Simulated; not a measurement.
**HS (SMILES [SH]) at 6 levels**

Aim: a comparison of 6 runs (U-r2SCAN/3-21G, UHSE06/3-21G, UBHLYP/cc-pVDZ, UBLYP/cc-pVDZ, UCCSDT/cc-pVDZ, UCCSD(T)/cc-pVDZ) of HS. 

The calculation is run with an electronic-structure code.

55 further runs of the same task are left out: 2 that didn't finish, 53 set aside as unsound or not needed.

**What is known from experiment.**

HS is a diatomic radical with a single S–H σ bond and an unpaired electron in a π orbital that is essentially a sulfur 3p lone-pair orbital. All values here are taken from reference works.

The ground-state bond length is 1.341 Å [9], in line with the usual equilibrium distance. The harmonic frequency of the same state is 2697.0 cm⁻¹ [9]; this is an older value, and later measurements run from about the same figure to some 15 cm⁻¹ above it. The bond dissociation energy D₀ is given as 3.53 eV [8], which is low against the usual value of about 3.6 eV. As a D₀, it is smaller than the well depth of a calculated potential curve by the zero-point energy, about 0.17 eV.

The bond is only weakly polar, with a dipole moment of 0.758 D [7].

Removing an electron from the π shell takes 10.4219 ± 0.0004 eV [4]. Adding one fills that shell and gives closed-shell HS⁻; the electron affinity is listed as 2.319 ± 0.01 eV [5] and as 2.314 eV [6], a difference that lies within the uncertainty of the first.

For the gas-phase enthalpy of formation, the values are 143.0 ± 0.8 kJ/mol at 298 K [3], 138.5 ± 8 kJ/mol at 298 K [2] and 145 ± 20 kJ/mol [1]. They span 6.5 kJ/mol and agree within their uncertainties, the first being much the most tightly bounded.

Sources

[1] a printed reference work, on thermochemical and electrochemical data tables
[2] a printed reference work, on heats of formation of free radicals
[3] a printed reference work, on enthalpies of formation of free radicals
[4] a printed reference work, on ionisation energies of gas-phase atoms and small molecules
[5] a printed reference work, on electron affinities from negative-ion charge transfer reactions
[6] a printed reference work, on electron affinities and ionization of atoms and molecules
[7] a printed reference work, on electric dipole moments of small molecules
[8] a printed reference work, on spectroscopic constants of diatomic molecules
[9] a printed reference work, on ab initio calculations of small molecule properties

The runs below aren't set against these values.

### Step 1. The structure to begin with

HS: 2 atoms, total charge 0, spin state doublet. As SMILES, `[SH]`. The H2–S1 distance was set to 3.326 Å, away from the relaxed value.

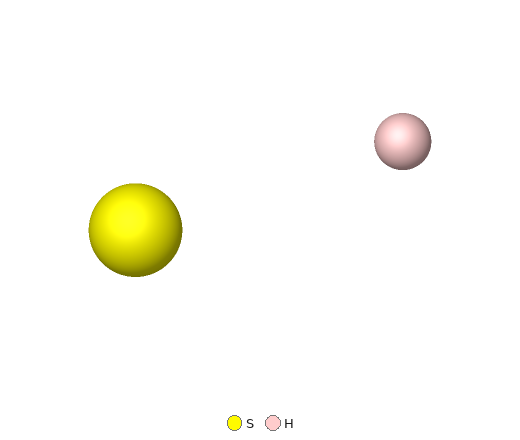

Viewed from a chosen angle; sulfur yellow, hydrogen pink.

### Step 2. The energy at U-r2SCAN/3-21G (run 1)

input.yaml

```yaml
crystal:
  periodic: [false, false, false]
  atoms:
    - {symbol: S, position_ang: [2.272080, -0.742693, 1.168381]}
    - {symbol: H, position_ang: [-0.568010, 0.185670, -0.292090]}
basis:
  gaussian:
    orbitals: 3-21G.json
hamiltonian:
  xc: r2scan
magnetization:
  spin_polarized: true
  initial_magnetization: 1
accuracy: high
```

The basis set 3-21G is read from a file made from the Basis Set Exchange's data (not shown).

On the command line:

```bash
dft run input.yaml --threads 1 --pin off --max-ram 2610MiB --events-out events.jsonl --progress --plain --runs-dir runs
```

Output:

```text
Warning: RAYON_NUM_THREADS=1 ignored (pool sized by the plan → 1); use --threads N
Functional definition: r2SCAN
  name "r2SCAN"
  parameter k0 = 0.174
  parameter k1 = 0.065
  parameter a1 = 4.9479
  exchange = r2scan_x(k0 = k0, k1 = k1, a1 = a1)
  correlation = r2scan_c
258 factors; integrals over basis functions are off by at most 3.6e-9 eV
mean field evaluation 1: about -10784.7653 eV, gradient 1.5e1 eV
mean field evaluation 2: about -10774.0121 eV, gradient 3.2e1 eV
mean field evaluation 4: about -10786.9095 eV, gradient 1.3e1 eV
mean field evaluation 8: about -10791.7726 eV, gradient 1.6e-1 eV
mean field evaluation 16: about -10791.7730 eV, gradient 1.9e-4 eV
mean field evaluation 32: about -10791.7729 eV, gradient 6.6e-2 eV
mean field evaluation 64: about -10791.6988 eV, gradient 2.5e-5 eV
mean field evaluation 96: about -10791.7558 eV, gradient 9.1e-1 eV
mean field evaluation 128: about -10790.9000 eV, gradient 3.0e0 eV
mean field -10791.77299993 eV, -396.5903428211 hartree, gradient 8.6e-9 eV, S^2 1.706725; 13 other end points of the search recorded, 0 dependent functions left out
reference -10791.77300085 eV, -396.5903428546 hartree; 9, 8 occupied and 6, 7 virtual orbitals, 258 factors
Total energy: -10791.77300085 eV, -396.5903428546 hartree
```

Wall time 13 s (1 thread of Arm Neoverse V2, shared host); peak memory 0.13 GiB.

### Step 3. The energy at UHSE06/3-21G (run 2)

molecule.yaml

```yaml
crystal:
  periodic: [false, false, false]
  atoms:
    - symbol: S
      position_ang: [2.272080, -0.742693, 1.168381]
    - symbol: H
      position_ang: [-0.568010, 0.185670, -0.292090]
basis:
  gaussian:
    orbitals: 3-21G.json
magnetization:
  spin_polarized: true
  initial_magnetization: 1
hamiltonian:
  xc: {name: HSE06}
accuracy: high
```

The basis set 3-21G is read from a file made from the Basis Set Exchange's data (not shown).

On the command line:

```bash
dft run molecule.yaml --threads 1 --pin off --max-ram 2610MiB --events-out events.jsonl --progress --plain --runs-dir runs
```

Output:

```text
Warning: RAYON_NUM_THREADS=1 ignored (pool sized by the plan → 1); use --threads N
Functional definition: HSE06
  name "HSE06"
  parameter a = 0.25
  parameter omega = 0.11/bohr
  exchange = pbe_x - a*pbe_x_sr(omega) + a*exact_x_sr(omega)
  correlation = pbe_c
258 factors; integrals over basis functions are off by at most 3.6e-9 eV
55 factors; integrals over basis functions are off by at most 9.1e-10 eV
mean field evaluation 1: about -10781.9291 eV, gradient 1.5e1 eV
mean field evaluation 2: about -10771.4258 eV, gradient 3.2e1 eV
mean field evaluation 4: about -10778.6739 eV, gradient 2.1e1 eV
mean field evaluation 8: about -10789.1782 eV, gradient 1.2e0 eV
mean field evaluation 16: about -10789.2195 eV, gradient 8.1e-9 eV
mean field evaluation 32: about -10788.6528 eV, gradient 3.6e-2 eV
mean field evaluation 64: about -10788.7263 eV, gradient 5.8e-2 eV
mean field -10789.21948003 eV, -396.4965026954 hartree, gradient 8.1e-9 eV, S^2 1.722402; 8 other end points of the search recorded, 0 dependent functions left out
reference -10789.21948193 eV, -396.4965027655 hartree; 9, 8 occupied and 6, 7 virtual orbitals, 258 factors
Total energy: -10789.21948193 eV, -396.4965027655 hartree
```

Run time: 3.9 s. Hardware: 1 thread of Arm Neoverse V2, shared host.

### Step 4. The energy at UBHLYP/cc-pVDZ (run 3)

Changes to input.yaml since step 2:

```diff
@@ -7,5 +7,5 @@
   gaussian:
-    orbitals: 3-21G.json
-hamiltonian:
-  xc: r2scan
+    orbitals: cc-pVDZ
+accuracy: high
+total_charge: 0
 magnetization:
@@ -13,2 +13,3 @@
   initial_magnetization: 1
-accuracy: high
+hamiltonian:
+  xc: {name: BHLYP}
```

On the command line:

```bash
dft run input.yaml --threads 1 --pin off --max-ram 2610MiB --events-out events.jsonl --progress --plain --runs-dir runs
```

Output:

```text
Warning: RAYON_NUM_THREADS=1 ignored (pool sized by the plan → 1); use --threads N
Functional definition: BHLYP
  name "BHLYP"
  parameter a = 0.5
  exchange = (1 - a)*b88_x + a*exact_x
  correlation = lyp_c
382 factors; integrals over basis functions are off by at most 3.1e-9 eV
mean field evaluation 1: about -10840.5838 eV, gradient 1.3e1 eV
mean field evaluation 2: about -10833.8941 eV, gradient 2.6e1 eV
mean field evaluation 4: about -10844.9224 eV, gradient 6.9e0 eV
mean field evaluation 8: about -10846.8652 eV, gradient 3.9e-1 eV
mean field evaluation 16: about -10846.8729 eV, gradient 1.7e-4 eV
mean field evaluation 32: about -10846.5013 eV, gradient 4.7e-3 eV
mean field evaluation 64: about -10846.7999 eV, gradient 2.5e0 eV
mean field -10846.87292075 eV, -398.6152275631 hartree, gradient 1.0e-8 eV, S^2 1.731356; 6 other end points of the search recorded, 0 dependent functions left out
reference -10846.87294040 eV, -398.6152282851 hartree; 9, 8 occupied and 14, 15 virtual orbitals, 382 factors
Total energy: -10846.87294040 eV, -398.6152282851 hartree
```

It took 3.6 s on 1 thread of Arm Neoverse V2, shared host; peak memory 0.091 GiB.

Runs 4 to 5 aren't shown in full; the table further down has their settings and results.

### Step 5. The energy at UCCSD(T)/cc-pVDZ (run 6)

in.yaml

```yaml
crystal:
  periodic: [false, false, false]
  atoms:
    - {symbol: S, position_ang: [2.272080, -0.742693, 1.168381]}
    - {symbol: H, position_ang: [-0.568010, 0.185670, -0.292090]}
basis:
  gaussian:
    orbitals: cc-pVDZ
magnetization:
  spin_polarized: true
  initial_magnetization: 1
correlation:
  method: ccsd_t
  frozen_orbitals: {H: 0, S: 5}
accuracy: high
scf:
  omitted_lower_state_checks: [cluster_reference, increment]
```

On the command line:

```bash
dft run in.yaml --threads 1 --pin off --max-ram 2610MiB --events-out events.jsonl --progress --plain --runs-dir runs
```

Output:

```text
Warning: RAYON_NUM_THREADS=1 ignored (pool sized by the plan → 1); use --threads N
[... 20 lines left out ...]
5 core orbitals not correlated: weight in the atoms' cores, before any rotation towards them, 1.000 or more for the frozen orbitals, at most 0.000 for the correlated occupied ones
[... 38 lines left out ...]
Total energy: -10832.86473870 eV, -398.1004363679 hartree
Checks for a lower state left out: cluster_reference, increment
```

It took 0.74 s on 1 thread of Arm Neoverse V2, shared host.

### Step 6. All runs side by side

| run | level | frozen core orbitals | energy (Eh) | ⟨S²⟩ | wall time |
| --- | --- | --- | --- | --- | --- |
| 1 | U-r2SCAN/3-21G | – | -396.590343 | 1.707 | 13 s |
| 2 | UHSE06/3-21G | – | -396.496503 | 1.722 | 3.9 s |
| 3 | UBHLYP/cc-pVDZ | – | -398.615228 | 1.731 | 3.6 s |
| 4 | UBLYP/cc-pVDZ | – | -398.606029 | 1.687 | 4.5 s |
| 5 | UCCSDT/cc-pVDZ | 5 | -398.101121 | 1.747 | 1.6 s |
| 6 | UCCSD(T)/cc-pVDZ | 5 | -398.100436 | 1.747 | 0.74 s |

### Step 7. Results

| quantity | value |
| --- | --- |
| run 6: total energy | -398.10044 Eh |
| run 6: correlation energy (5 core orbitals frozen) | -104.1 mEh |
| run 6: (T) correction | -1.17 mEh |
| run 6: ⟨S²⟩ of the reference determinant | 1.747 |
| run 6: T1 diagnostic | 0.007 |

What this shows: Totals of different functionals can't be ranked against each other. Spin contamination of the reference: run 5 ⟨S²⟩ = 1.75, run 6 ⟨S²⟩ = 1.75, run 3 ⟨S²⟩ = 1.73, run 2 ⟨S²⟩ = 1.72, run 1 ⟨S²⟩ = 1.71, run 4 ⟨S²⟩ = 1.69. Where it is this large, the reference is a mixture of spin states, and values that rest on it are in doubt. All runs together took 27 s, the longest 13 s.
